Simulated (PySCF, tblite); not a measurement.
# GeCl₂: changes of charge, part 2 of 2

tblite 0.8.0 and PySCF 2.14.0. Atoms count from 0. The steps go on from the part before.

### 8 Infrared spectrum with GFN2-xTB

What the job is given:

```
{"job": {"kind": "ir", "xc": "GFN2-xTB", "basis": "xTB"}, "charge": 1, "multiplicity": 2}
Ge     0.011985    -0.008742    -0.711199
Cl     1.848390     0.007819     0.323460
Cl    -1.814981    -0.009278     0.339051
```

What it wrote:

```text
mode    cm-1     km/mol
  1     111.0      0.74
  2     338.1      8.78
  3     353.5     20.12
ZPE 4.801  H(298)-E 18.513  G(298)-E -71.924 kJ/mol  S 303.33 J/(mol K)
```

The strongest bands and the atoms that carry them (share of the mass-weighted mode):

| cm⁻¹ | km/mol | atoms |
| --- | --- | --- |
| 111 | 0.7 | Cl2 36 %, Cl1 36 %, Ge0 27 % |
| 338 | 8.8 | Cl1 40 %, Cl2 38 %, Ge0 21 % |
| 354 | 20.1 | Ge0 42 %, Cl2 30 %, Cl1 28 % |

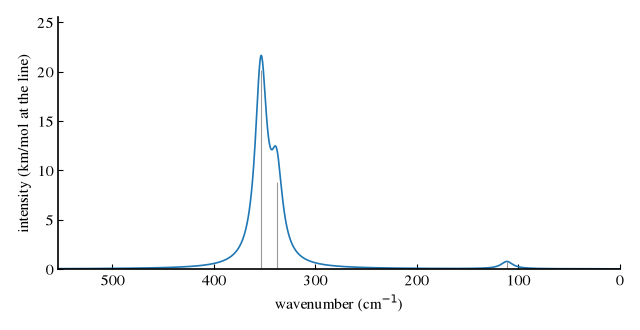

The infrared spectrum from these modes, unscaled. Lines are broadened to a width of 14 cm⁻¹ (Lorentzian).

### 9 Geometry optimisation at PBE0-D3(BJ)/def2-SVP

This step treats GeCl₂+ (doublet), labelled `[Cl][Ge]=[Cl+]` (the label fixes atoms and charge, not where charge and spin sit).

What the job is given:

```
{"job": {"xc": "PBE0", "basis": "def2-SVP", "d3": "d3bj", "grid": 1, "kind": "geom"}, "charge": 1, "multiplicity": 2}
Ge     0.011985    -0.008742    -0.711199
Cl     1.848390     0.007819     0.323460
Cl    -1.814981    -0.009278     0.339051
```

What it wrote:

```text
step   0  E = -2996.01097634  max force = 0.004204
step   1  E = -2996.01102620  max force = 0.007283
step   2  E = -2996.01112974  max force = 0.001738
step   3  E = -2996.01113350  max force = 0.000273
optimisation converged
```

Run time: 10 s. Hardware: 1 thread of Arm Neoverse V2, shared host.

Along the way:

| step | energy from step 0 (eV) | largest force component (eV/Å) |
| --- | --- | --- |
| 0 | 0.0000 | 0.2162 |
| 1 | -0.0014 | 0.3745 |
| 2 | -0.0042 | 0.0894 |
| 3 | -0.0043 | 0.0140 |

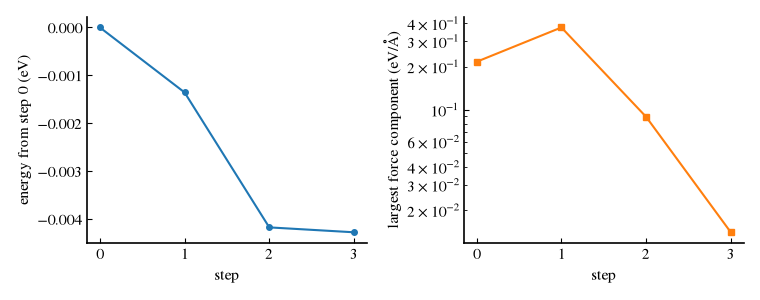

Energy and force, step by step.

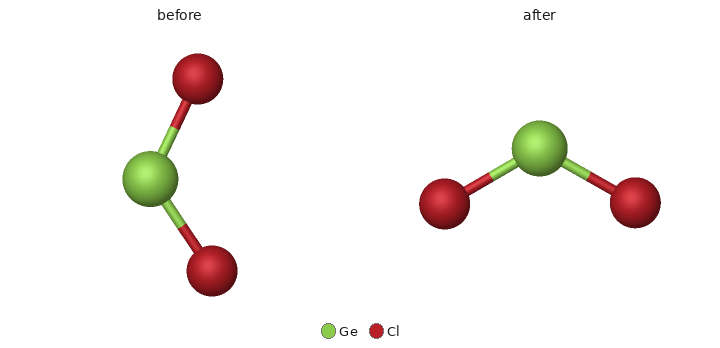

Before and after, at one scale.

Close pairs (by a distance rule), those that changed most:

| bond | before (Å) | after (Å) | change (Å) |
| --- | --- | --- | --- |
| Ge0–Cl1 | 2.108 | 2.093 | -0.015 |
| Ge0–Cl2 | 2.107 | 2.094 | -0.013 |

The final coordinates are the input of the step that follows.

| at the end point | value |
| --- | --- |
| point group (found at 0.08 Å tolerance) | C2v |
| rotational constants (GHz, main isotopes) | 12.879, 2.195, 1.875 |
| ⟨S²⟩ | 0.756 |

### 10 Single point (GeCl₂): B3LYP-D3(BJ)/ma-def2-SVP

Geometry: PBE0-D3(BJ)/def2-SVP, that of another charge or spin state.

What the job is given:

```
{"job": {"kind": "sp", "xc": "B3LYP", "basis": "ma-def2-SVP", "d3": "d3bj", "grid": 2}, "charge": 0, "multiplicity": 1}
Ge    -0.679335    -0.026756     0.033467
Cl     0.230271     0.062271    -1.849863
Cl     0.494454    -0.045773     1.767599
```

What it wrote:

```text
coarse grid: 20048 points
cycle   1  E = -2996.9559183780  dE = -3.621e-01  |g| = 5.110e-01  |ddm| = 2.125e+00
cycle   2  E = -2996.8626864532  dE =  9.323e-02  |g| = 8.089e-01  |ddm| = 1.654e+00
cycle   3  E = -2997.0116485990  dE = -1.490e-01  |g| = 4.387e-02  |ddm| = 1.057e+00
cycle   4  E = -2997.0121315748  dE = -4.830e-04  |g| = 1.751e-02  |ddm| = 9.771e-02
cycle   5  E = -2997.0122180466  dE = -8.647e-05  |g| = 1.681e-03  |ddm| = 2.035e-02
cycle   6  E = -2997.0122189558  dE = -9.091e-07  |g| = 3.029e-04  |ddm| = 4.237e-03
final grid: 36536 points
cycle   7  E = -2997.0121744068  dE = -2.841e-08  |g| = 2.475e-04  |ddm| = 7.960e-04
cycle   8  E = -2997.0121744052  dE =  1.658e-09  |g| = 2.791e-04  |ddm| = 7.072e-04
cycle   9  E = -2997.0121744203  dE = -1.515e-08  |g| = 4.137e-05  |ddm| = 4.090e-04
cycle  10  E = -2997.0121744207  dE = -4.288e-10  |g| = 4.675e-06  |ddm| = 5.655e-05
converged SCF energy = -2997.0121744207
```

Run time: 1.4 s. Hardware: 1 thread of Arm Neoverse V2, shared host.

### 11 Single point (GeCl2+ (doublet), [Cl][Ge]=[Cl+]): B3LYP-D3(BJ)/ma-def2-SVP

Geometry: PBE0-D3(BJ)/def2-SVP.

What the job is given:

```
{"job": {"kind": "sp", "xc": "B3LYP", "basis": "ma-def2-SVP", "d3": "d3bj", "grid": 2}, "charge": 1, "multiplicity": 2}
Ge    -0.679335    -0.026756     0.033467
Cl     0.230271     0.062271    -1.849863
Cl     0.494454    -0.045773     1.767599
```

What it wrote:

```text
final grid: 36536 points
cycle   1  E = -2996.6418509710  dE = -1.075e-02  |g| = 1.590e-01  |ddm| = 7.232e-01
cycle   2  E = -2996.6299414256  dE =  1.191e-02  |g| = 2.324e-01  |ddm| = 5.528e-01
cycle   3  E = -2996.6541629630  dE = -2.422e-02  |g| = 2.909e-02  |ddm| = 3.142e-01
cycle   4  E = -2996.6545610293  dE = -3.981e-04  |g| = 6.389e-03  |ddm| = 4.104e-02
cycle   5  E = -2996.6545914337  dE = -3.040e-05  |g| = 1.288e-03  |ddm| = 1.300e-02
cycle   6  E = -2996.6545927108  dE = -1.277e-06  |g| = 3.746e-04  |ddm| = 2.159e-03
cycle   7  E = -2996.6545927993  dE = -8.845e-08  |g| = 7.662e-05  |ddm| = 6.653e-04
cycle   8  E = -2996.6545928045  dE = -5.200e-09  |g| = 4.573e-05  |ddm| = 2.106e-04
converged SCF energy = -2996.6545928045
```

Wall time 2.1 s (1 thread of Arm Neoverse V2, shared host).

### 12 Single point (GeCl2): B3LYP-D3(BJ)/ma-def2-SVP in water

Geometry: PBE0-D3(BJ)/def2-SVP.

What the job is given:

```
{"job": {"kind": "sp", "xc": "B3LYP", "basis": "ma-def2-SVP", "d3": "d3bj", "grid": 2, "solvent": "water"}, "charge": 0, "multiplicity": 1}
Ge     0.007794    -0.004451    -0.951640
Cl     1.677838    -0.000782     0.464562
Cl    -1.663200     0.000108     0.463497
```

What it wrote:

```text
final grid: 36536 points
cycle   1  E = -2997.0376694721  dE = -5.710e-04  |g| = 3.717e-02  |ddm| = 1.585e-01
cycle   2  E = -2997.0373786571  dE =  2.908e-04  |g| = 5.137e-02  |ddm| = 1.510e-01
cycle   3  E = -2997.0381400279  dE = -7.614e-04  |g| = 3.996e-03  |ddm| = 7.351e-02
cycle   4  E = -2997.0381426370  dE = -2.609e-06  |g| = 6.231e-04  |ddm| = 3.717e-03
cycle   5  E = -2997.0381427068  dE = -6.971e-08  |g| = 1.894e-04  |ddm| = 9.030e-04
cycle   6  E = -2997.0381427155  dE = -8.773e-09  |g| = 4.519e-05  |ddm| = 4.701e-04
converged SCF energy = -2997.0381427155
```

It took 1 s on 1 thread of Arm Neoverse V2, shared host.

### 13 Single point (GeCl2+ (doublet), [Cl][Ge]=[Cl+]): B3LYP-D3(BJ)/ma-def2-SVP in water

Geometry: PBE0-D3(BJ)/def2-SVP.

What the job is given:

```
{"job": {"kind": "sp", "xc": "B3LYP", "basis": "ma-def2-SVP", "d3": "d3bj", "grid": 2, "solvent": "water"}, "charge": 1, "multiplicity": 2}
Ge    -0.679335    -0.026756     0.033467
Cl     0.230271     0.062271    -1.849863
Cl     0.494454    -0.045773     1.767599
```

What it wrote:

```text
final grid: 36536 points
cycle   1  E = -2996.7472258788  dE = -1.791e-04  |g| = 3.577e-02  |ddm| = 1.219e-01
cycle   2  E = -2996.7462215562  dE =  1.004e-03  |g| = 5.680e-02  |ddm| = 1.467e-01
cycle   3  E = -2996.7480768172  dE = -1.855e-03  |g| = 3.960e-03  |ddm| = 7.997e-02
cycle   4  E = -2996.7480830986  dE = -6.281e-06  |g| = 4.373e-04  |ddm| = 3.951e-03
cycle   5  E = -2996.7480832609  dE = -1.623e-07  |g| = 2.096e-04  |ddm| = 9.824e-04
cycle   6  E = -2996.7480832972  dE = -3.631e-08  |g| = 7.221e-05  |ddm| = 5.426e-04
cycle   7  E = -2996.7480833048  dE = -7.664e-09  |g| = 1.289e-05  |ddm| = 2.743e-04
converged SCF energy = -2996.7480833048
```

It took 2 s on 1 thread of Arm Neoverse V2, shared host.

### 14 Changes of charge: B3LYP-D3(BJ)/ma-def2-SVP

This step combines the energies above: geometries from PBE0-D3(BJ)/def2-SVP, zero-point and thermal terms from GFN2-xTB.

What the job is given:

```
{"job": {"kind": "rx", "dirs": [1], "deep": 3, "geom": {"xc": "PBE0", "basis": "def2-SVP", "d3": "d3bj", "grid": 1}, "level": {"xc": "B3LYP", "basis": "ma-def2-SVP", "d3": "d3bj", "solvents": ["water"]}}, "charge": 0, "multiplicity": 1}
Ge     0.007794    -0.004451    -0.951640
Cl     1.677838    -0.000782     0.464562
Cl    -1.663200     0.000108     0.463497
```

Output (the driver's rows laid out field by field):

```text
ionisation and electron attachment, B3LYP-D3(BJ)/ma-def2-SVP // PBE0-D3(BJ)/def2-SVP

row 1
  change                  oxidation
  charge                  1
  multiplicity            2
  vertical_ev             10.5037
  vertical_s2             0.757
  formula                 Cl2Ge
  smiles                  [Cl][Ge]=[Cl+]
  kept                    yes
  pieces                  1
  point_group             C2v
  adiabatic_electronic_ev 10.2849
  adiabatic_ev            10.2828
  free_energy_ev          10.2674
  s2                      0.754
  bonds_moved             0 1 2.19 2.093; 0 2 2.19 2.094
  spin_on                 0 Ge 0.504; 2 Cl 0.248; 1 Cl 0.248
  charge_moved            0 Ge 0.391; 1 Cl 0.304; 2 Cl 0.304
  vertical_back_ev        9.7303
  relaxation_parent_ev    0.5546
  relaxation_ion_ev       0.2188
  reorganisation_ev       0.7734
  solution                solvent water, absolute_potential_v 7.8754, solvation_parent_kj -14.67, solvation_ion_kj -245.46
```

Wall time 32 s (1 thread of Arm Neoverse V2, shared host).

Energy taken up on oxidation, or given off on reduction (eV; adiabatic with zero-point energy):

| change | product | vertical | adiabatic | free energy | reorganisation | ⟨S²⟩ |
| --- | --- | --- | --- | --- | --- | --- |
| oxidation (multiplicity 2) | [Cl][Ge]=[Cl+] | 10.50 | 10.28 | 10.27 | 0.77 | 0.75 |

On oxidation to multiplicity 2 charge changes most on Ge0 (+0.39 e), Cl1 (+0.30 e), Cl2 (+0.30 e); the spin sits on Ge0 (0.50), Cl2 (0.25), Cl1 (0.25); the bond Ge0–Cl1 goes from 2.190 to 2.093 Å; the absolute potential is 7.88 V in water.

### 15 Summary of results

What follows sums up all 2 parts.

```
                                    quantity                                  value
   strongest single infrared mode (GFN2-xTB)                    322 cm⁻¹, 88 km/mol
                zero-point energy (GFN2-xTB)                           1.2 kcal/mol
                                 point group                                    C2v
        rotational constants (main isotopes)                   7.02, 2.59, 1.89 GHz
ionisation energy (B3LYP-D3(BJ)/ma-def2-SVP)  vertical 10.50 eV, adiabatic 10.28 eV
```

What this shows: No mode is imaginary among the 3: a minimum at this level. The strongest single mode, at 322 cm⁻¹, has its largest shares on Ge0, Cl2 and Cl1 (the list is cut at 3 atoms). GFN2-xTB is a fitted tight-binding method: band positions and strengths are rough. Its intensities can rank the bands wrongly. The optimisation took 3 steps and gained 0.014 eV; among the close pairs (by a distance rule), Ge0–Cl1 changed most, from 2.161 to 2.190 Å (PBE0/def2-SVP). No frequency check was run at this level, so the end point may be a saddle. Steps that list no spin-orbit terms leave them out, which matters at and beside the heavy atoms. At B3LYP-D3(BJ)/ma-def2-SVP, relaxation with the zero-point term after oxidation moves the energy taken up from 10.50 eV (vertical) to 10.28 eV (adiabatic, with zero-point energy).
